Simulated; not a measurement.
# A single-point run on AgCl

One self-consistent run on AgCl (a known structure type filled with other elements, at an estimated volume), nothing relaxed, to see whether it is a metal or has a gap, how the charge is shared and how far the cell is from equilibrium.

Computed, not measured: unnamed code, DFT, PBE, no spin polarisation, plane waves, PAW.

**Experimental background.**

A printed reference work, data compilation reports, for a bulk crystal of AgCl: band gap 3.249 eV (indirect).

The results are compared with them further down.

## Step 1: The system as given

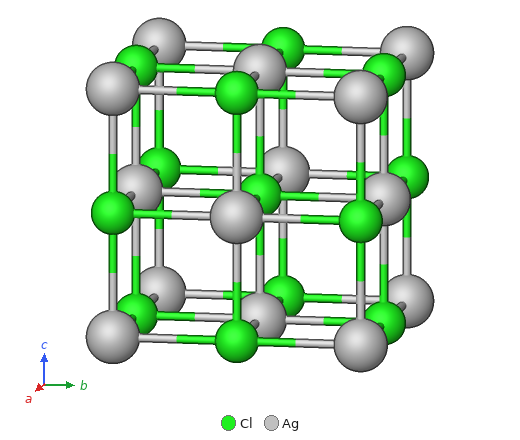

Viewed slightly off an axis; chlorine green, silver light grey. The cell drawn here is the conventional one.

It takes space group Fm-3m (No. 225, cubic). The conventional cell has a = 5.503 Å, b = 5.503 Å, c = 5.503 Å, α = 90.00°, β = 90.00°, γ = 90.00°. Around Cl (site symmetry m-3m) lie 6 Ag at 2.75 Å. Ag (site symmetry m-3m) is surrounded by 6 Cl at 2.75 Å.

Coordinates:

```xyz
2
Lattice="0.0000 2.7515 2.7515 2.7515 0.0000 2.7515 2.7515 2.7515 0.0000" Properties=species:S:1:pos:R:3 pbc="T T T"
Cl    2.7515    2.7515    2.7515
Ag    0.0000    0.0000    0.0000
```

It is a restart: the density comes from an earlier run on this cell.

## Step 2: Self-consistent run

input.yaml

```yaml
crystal:
  lattice:
    - [0.0, 2.751528, 2.751528]
    - [2.751528, 0.0, 2.751528]
    - [2.751528, 2.751528, 0.0]
  atoms:
    - { symbol: Cl, position: [0.5, 0.5, 0.5] }
    - { symbol: Ag, position: [0.0, 0.0, 0.0] }
  symmetry: { tolerance: 0.0003 }
kpoints:
  mp_grid: { grid: [8, 8, 8], shift: [0, 0, 0] }
  band_path:
    path:
      - [0.0, 0.0, 0.0]
      - [0.5, 0.0, 0.5]
      - [0.625, 0.25, 0.625]
      - [0.375, 0.375, 0.75]
      - [0.0, 0.0, 0.0]
      - [0.5, 0.5, 0.5]
      - [0.5, 0.25, 0.75]
      - [0.5, 0.0, 0.5]
    npoints: 8
magnetization:
  spin_polarized: false
scf:
  occupations: { method: fermi_dirac }
  lower_state_search: "off"
  max_iter: 200
hamiltonian:
  pseudopotentials: { kind: paw }
  xc: pbe
basis:
  ecutwfc: 420
  fft_grid_basis: typed
output:
  forces: true
  stress: true
  eigenvalues: true
  bader: true
  populations: true
  elf: true
  write_potential: true
  volumetric_format: npy
  dos:
    e_range: [-12, 8]
    de: 0.05
    projected: { site_lists: { Ag: [Ag], Cl: [Cl] } }
checkpoint:
  read: saved_state
```

Log:

```text
Warning: checkpoint.read: basis.xc_grid differs: saved 1, current 2 (points along each axis for each point of the dense box; where the key is left out runs that use forces, runs that use the stress, dielectric runs by a finite field, finite-displacement phonons, runs of phonons.displacement_patterns under a GGA or a meta-GGA, phonons by method: dfpt, dielectric runs by the response, runs on support functions, runs on PAW files under a meta-GGA or a hybrid on one, runs at kind: all_electron or under a hybrid on a GGA, runs under a text's formulas of a gradient, and runs on PAW files that evaluate rPW86 or Becke's exchange or LYP's correlation can take a finer level, which can go by the root key accuracy; a number is taken as typed: the saved number, typed, holds this deck to the state's level, where the deck is accepted there); the SCF iterates at this deck's level from the saved density; a trajectory continued from that state goes on on another energy surface; basis.xc_grid: 1, typed and accepted, keeps it on the saved one
Warning: RAYON_NUM_THREADS=1 ignored (pool sized by the plan → 1); use --threads N
Engine: dft, aarch64-unknown-linux-gnu
Pseudopotentials: kind: paw
Pseudopotential: Cl, paw, valence charge 7, recommended cutoff 420 eV (normal), Cl.paw
Pseudopotential: Ag, paw, valence charge 19, recommended cutoff 420 eV (normal), Ag.paw
Functional definition: PBE
  parameter kappa = 0.804
  parameter beta = 0.06672455060314922
  exchange = pbe_x(kappa = kappa, mu = beta*pi^2/3)
  correlation = pbe_c(beta = beta)
Crystal: 2 atoms, lattice volume = 41.663 Å³
Basis set: ecut = 420 eV, 869 PW (Γ), exchange–correlation on 54×54×54 points (8 copies of the dense FFT grid, shifted against one another)
Bands: 17, of which v1, the nominal top of the filled ones, is band 13 counted from 1 (12 counted from 0)
Symmetry: 48 space group operations
Space group: Fm-3m (ITA 225), of the structure as read, at distance tolerance 1.0e-3 Å
k-points: 29 of 512
Non-local potential: Cl, projectors of the file, l = 0: 2, l = 1: 2, l = 2: 2
Non-local potential: Ag, projectors of the file, l = 0: 3, l = 1: 2, l = 2: 2, l = 3: 1
PAW form: soft (Blöchl's): semilocal exchange-correlation on the pseudo side does not see the compensation charge
PAW one-centre angular grid: Cl, 110 points (default); XC on 64 Gauss nodes
PAW one-centre angular grid: Ag, 590 points (default); XC on 64 Gauss nodes
Initial density: read from a saved state, or passed on in memory by an earlier SCF of this step, an earlier step, the calling program or the single point that the run made first
Initial wavefunctions: pseudopotential atomic-orbital guess
Functional: x = pbe(κ = 0.804, μ = 0.2195149727645171), c = pbe(β = 0.06672455060314922)
iter 1 solved again at ethr=1.10e-6 eV; its pass at ethr=3.10e-3 eV (dr2=2.85e-4 eV) is discarded
SCF iter   1: F=—  HF=-8670.877381 eV  |F-HF|=—  |Δ(HF+E_count)|=         —  Δρ=6.66e-4  dr2=3.39e-4  ethr=1.10e-6  ⟨swp⟩=3.1  Hψ=3516  notcnv=0
preconditioner: auto → none  [insulator: Δε(μ)=0.905 eV  Ē_g=11.043 eV  σ=0.100 eV  W_gap=0.93  n_scr=14 (ndim 8)  ℏωp=24.4 eV  f_vac=0.036  D(μ)=0.00/eV (n_scr^D=0)  ε∞_Penn≈5.9]
SCF iter   2: F=—  HF=-8670.877449 eV  |F-HF|=—  |Δ(HF+E_count)|=   6.79e-5  Δρ=5.55e-4  dr2=9.57e-5  ethr=1.10e-6  ⟨swp⟩=2.0  Hψ=724  notcnv=0
SCF iter   3: F=—  HF=-8670.877465 eV  |F-HF|=—  |Δ(HF+E_count)|=   1.65e-5  Δρ=1.70e-4  dr2=1.56e-5  ethr=3.68e-7  ⟨swp⟩=2.2  Hψ=762  notcnv=0
SCF iter   4: F=—  HF=-8670.877490 eV  |F-HF|=—  |Δ(HF+E_count)|=   2.50e-5  Δρ=4.70e-5  dr2=1.01e-6  ethr=6.01e-8  ⟨swp⟩=2.0  Hψ=715  notcnv=0
SCF iter   5: F=-8670.877492 eV  HF=-8670.877492 eV  |F-HF|=6.25e-8  |Δ(HF+E_count)|=   2.10e-6  Δρ=9.54e-6  dr2=4.39e-8  ethr=3.85e-10  ⟨swp⟩=6.2  Hψ=3189  notcnv=0
SCF 1 converged in 5 iterations: F = -8670.877492 eV  dr2 = 4.39e-8
NSCF: frozen V_eff on 57 k-points
SCF converged after 5 iterations
Free energy (F): -8670.877492 eV
Harris-Foulkes:  -8670.877492 eV  (|F-HF|=6.25e-8)
Internal energy: -8670.877194 eV  (E = F + TS)
E sigma→0 (E₀):  -8670.877343 eV
Entropy (-TS):   -0.000298 eV (-0.149 meV/atom)
Fermi energy:    9.143307 eV
--- Per-component energies (eV) ---
  E_band       = -350.414570
  E_kinetic    = 689.837270
  E_local      = -3174.602272  (includes V_loc(G=0)·N_el)
  E_nonlocal   = 112.594662
  E_hartree    = 1395.054478
  E_xc         = -290.323539
  E_vxc        = -354.650717  (∫ρ·V_xc dr)
  E_paw        = -4564.800062  (= ΣΔE_a)
  E_vpaw       = -413.709988  (= ΣTr[D̂ρ^β])
  E_aug_tail   = 0.000413  (compensation charges beyond the density's cutoff)
  E_ewald      = -2838.638144
  E_smearing   = -0.000298  (= −TS)
  E_closure    = 0.000000  (closes the sum)
  Σ components = -8670.877492   (vs F -8670.877492, Δ=0.00e0)
--- Forces (eV/Å), atoms counted from 1 ---
  atom   1  Cl     0.00000000    -0.00000000    -0.00000000
  atom   2  Ag    -0.00000000     0.00000000    -0.00000000
  max |Σ_I F_I| component: 5.98e-30 eV/Å
--- Stress (GPa, compression-positive) ---
        2.863397       0.000000      -0.000000
       -0.000000       2.863397       0.000000
        0.000000       0.000000       2.863397
  P = ⅓ Tr σ = 2.8634 GPa (28.634 kbar)
--- Band table (eV; the first three rows and the last of 29) ---
  k-point 0: bands = ["-81.2683", "-44.8049", "-44.8049", "-44.8049", "-6.8001", "5.9675", "5.9675", "5.9675", "6.0094", "6.0094", "6.0902", "6.0902", "6.0902", "9.4133", "19.1870", "19.1870", "19.1870"]
  k-point 1: bands = ["-81.2682", "-44.8054", "-44.8050", "-44.8050", "-6.7358", "5.2331", "5.2936", "5.2936", "6.0250", "6.0250", "6.2681", "6.8782", "6.8782", "10.1388", "17.8959", "18.8990", "18.8990"]
  k-point 2: bands = ["-81.2682", "-44.8065", "-44.8052", "-44.8052", "-6.5738", "4.1712", "4.7007", "4.7007", "6.1581", "6.1581", "6.4266", "7.6692", "7.6692", "11.4701", "16.2830", "17.6169", "17.6169"]
  k-point 28: bands = ["-81.2681", "-44.8071", "-44.8071", "-44.8062", "-6.2755", "4.1499", "4.3575", "4.3575", "6.4420", "6.4420", "6.4823", "6.4882", "7.2730", "12.7299", "16.3725", "16.3725", "16.5030"]
--- Löwdin populations: 2 sites ---
  site symbol       q [e]
     0     Cl      7.4888
     1     Ag     18.4264
  spilling = 0.003260 (of n_electrons = 26.000000)
--- Bader charges: 2 sites ---
  site symbol  charge [e]  shift [e]
     0     Cl     -0.5727     0.0002
     1     Ag      0.5727     0.0002
  estimated error of the sums over rays = 1.8e-4 e
```

Run time: 9.6 s. Hardware: 1 thread of an Arm CPU, shared host; peak memory 0.3 GiB.

## Step 3: Forces and stress

All forces vanish by the symmetry of the sites.

Diagonalising the stress gives 2.86, 2.86, 2.86 GPa, so P = 2.86 GPa (positive in compression).

## Step 4: Bands along the path

Levels near the valence-band top on the mesh at the path's corners (eV):

| point | band 11 | band 12 | band 13 | band 14 | band 15 | band 16 |
| --- | --- | --- | --- | --- | --- | --- |
| Γ | -2.42 | -2.42 | -2.42 | 0.91 | 10.68 | 10.68 |
| X | -2.02 | -2.02 | -1.92 | 2.34 | 7.93 | 8.71 |
| U | -1.91 | -1.71 | -1.09 | 3.60 | 7.23 | 8.14 |
| K | -1.91 | -1.71 | -1.09 | 3.60 | 7.23 | 8.14 |
| Γ | -2.42 | -2.42 | -2.42 | 0.91 | 10.68 | 10.68 |
| L | -1.83 | 0.00 | 0.00 | 4.17 | 6.67 | 7.56 |
| W | -2.02 | -2.02 | -1.23 | 4.22 | 7.87 | 7.87 |
| X | -2.02 | -2.02 | -1.92 | 2.34 | 7.93 | 8.71 |

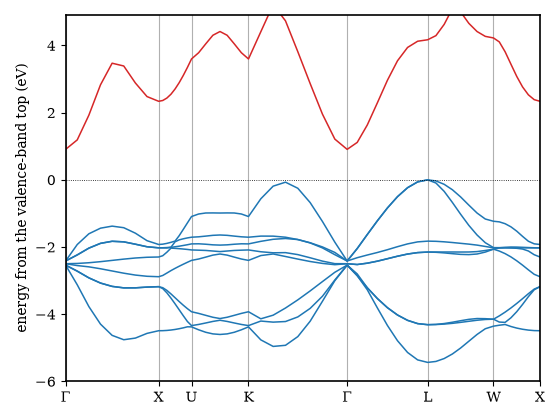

Bands along the path (those far from the Fermi level are not drawn); filled bands blue, empty bands red.

## Step 5: Density of states

Counts of states in windows (eV from the Fermi level; tetrahedra), total and projected:

```csv
from,to,total,Ag s,Ag d,Cl p
-6.0,-5.0,1.84,0.23,0.31,1.28
-5.0,-4.0,3.88,0.03,1.43,2.39
-4.0,-3.0,1.13,0.00,0.91,0.21
-3.0,-2.0,6.57,0.07,5.79,0.66
-2.0,-1.0,2.09,0.04,1.22,0.79
-1.0,0.0,0.50,0.00,0.26,0.23
0.0,1.0,0.01,0.01,0.00,0.00
1.0,2.0,0.08,0.06,0.00,0.01
2.0,3.0,0.49,0.35,0.00,0.07
3.0,4.0,1.05,0.66,0.01,0.16
```

On the mesh the valence top lies at -0.64 eV and the conduction bottom at 0.27 eV on this scale.

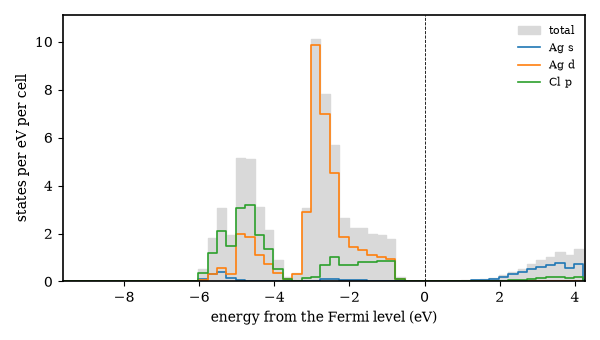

Total and projected density of states, in bins of 0.25 eV.

## Step 6: How the electrons are shared

Gathered by element (positive charge: electrons given up): Löwdin charges also hold the electrons that the projection spills.

```csv
element,atoms,Bader charge (e),Bader volume (Å³),Löwdin charge (e)
Cl,1,-0.57,22.5,-0.49
Ag,1,+0.57,19.1,+0.57
```

## Step 7: Fields in real space

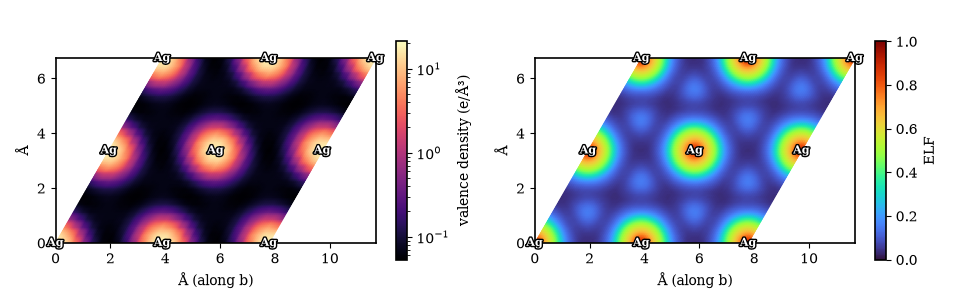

Valence density (left, log scale) and ELF (right) in the plane spanned by b and c at height 0.000 along a (axes of the input's cell); atoms within 0.2 Å are lettered, 2×2 cells. These are the smooth PAW fields, not the true ones near the nuclei.

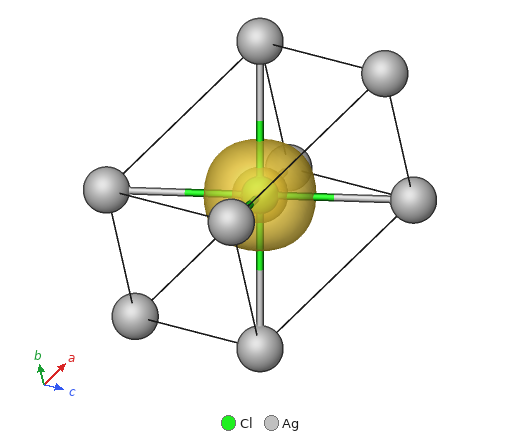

Surface of ELF = 0.79 in one cell.

Scans along the contacts give these minima of the density:

```
contact  length (Å)  minimum at (fraction)  density (e/Å³)   ELF
Cl1–Ag2       2.752                   0.50           0.239  0.14
```

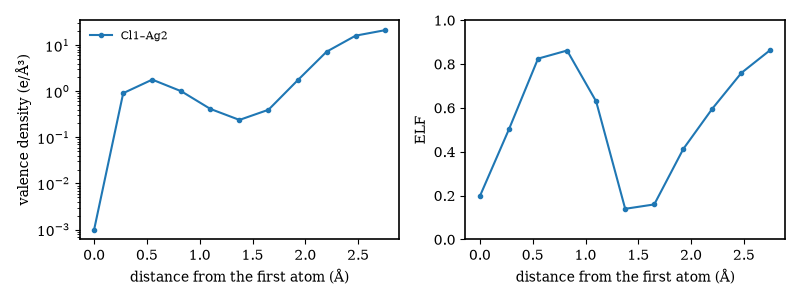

Smooth valence density and ELF along the contacts, at tenths of each length.

## Step 8: Outcome

| quantity | value |
| --- | --- |
| largest force | 0.000 eV/Å |
| pressure | 2.9 GPa |
| formation energy (elements from separate runs) | -0.44 eV/atom |
| gap (mesh and path) | 0.91 eV, indirect |
| least direct gap | 3.07 eV |
| Bader charges | Cl -0.57, Ag +0.57 e |

What this shows: It is gapped: 0.91 eV, with the least direct gap at 3.07 eV. A semilocal functional usually gives too small a gap. The pressure of 2.9 GPa says the cell is too small. Set against separate runs on the elements (Cl2 molecule, Ag fcc), it forms at -0.44 eV per atom, which says nothing yet of rival compounds. Ag loses most charge (+0.57 e on average) and Cl gains most (-0.57 e).

Against the measured gap of AgCl, 3.249 eV (indirect; a printed reference work, data compilation), the calculated 0.91 eV is off by -72.1 %. So large a miss can be the level of theory's own, or it may mean another phase, state or a wrong row. The calculation is for zero temperature, without spin-orbit coupling, at a pressure of 2.9 GPa, and reads a Kohn-Sham gap on the points sampled.
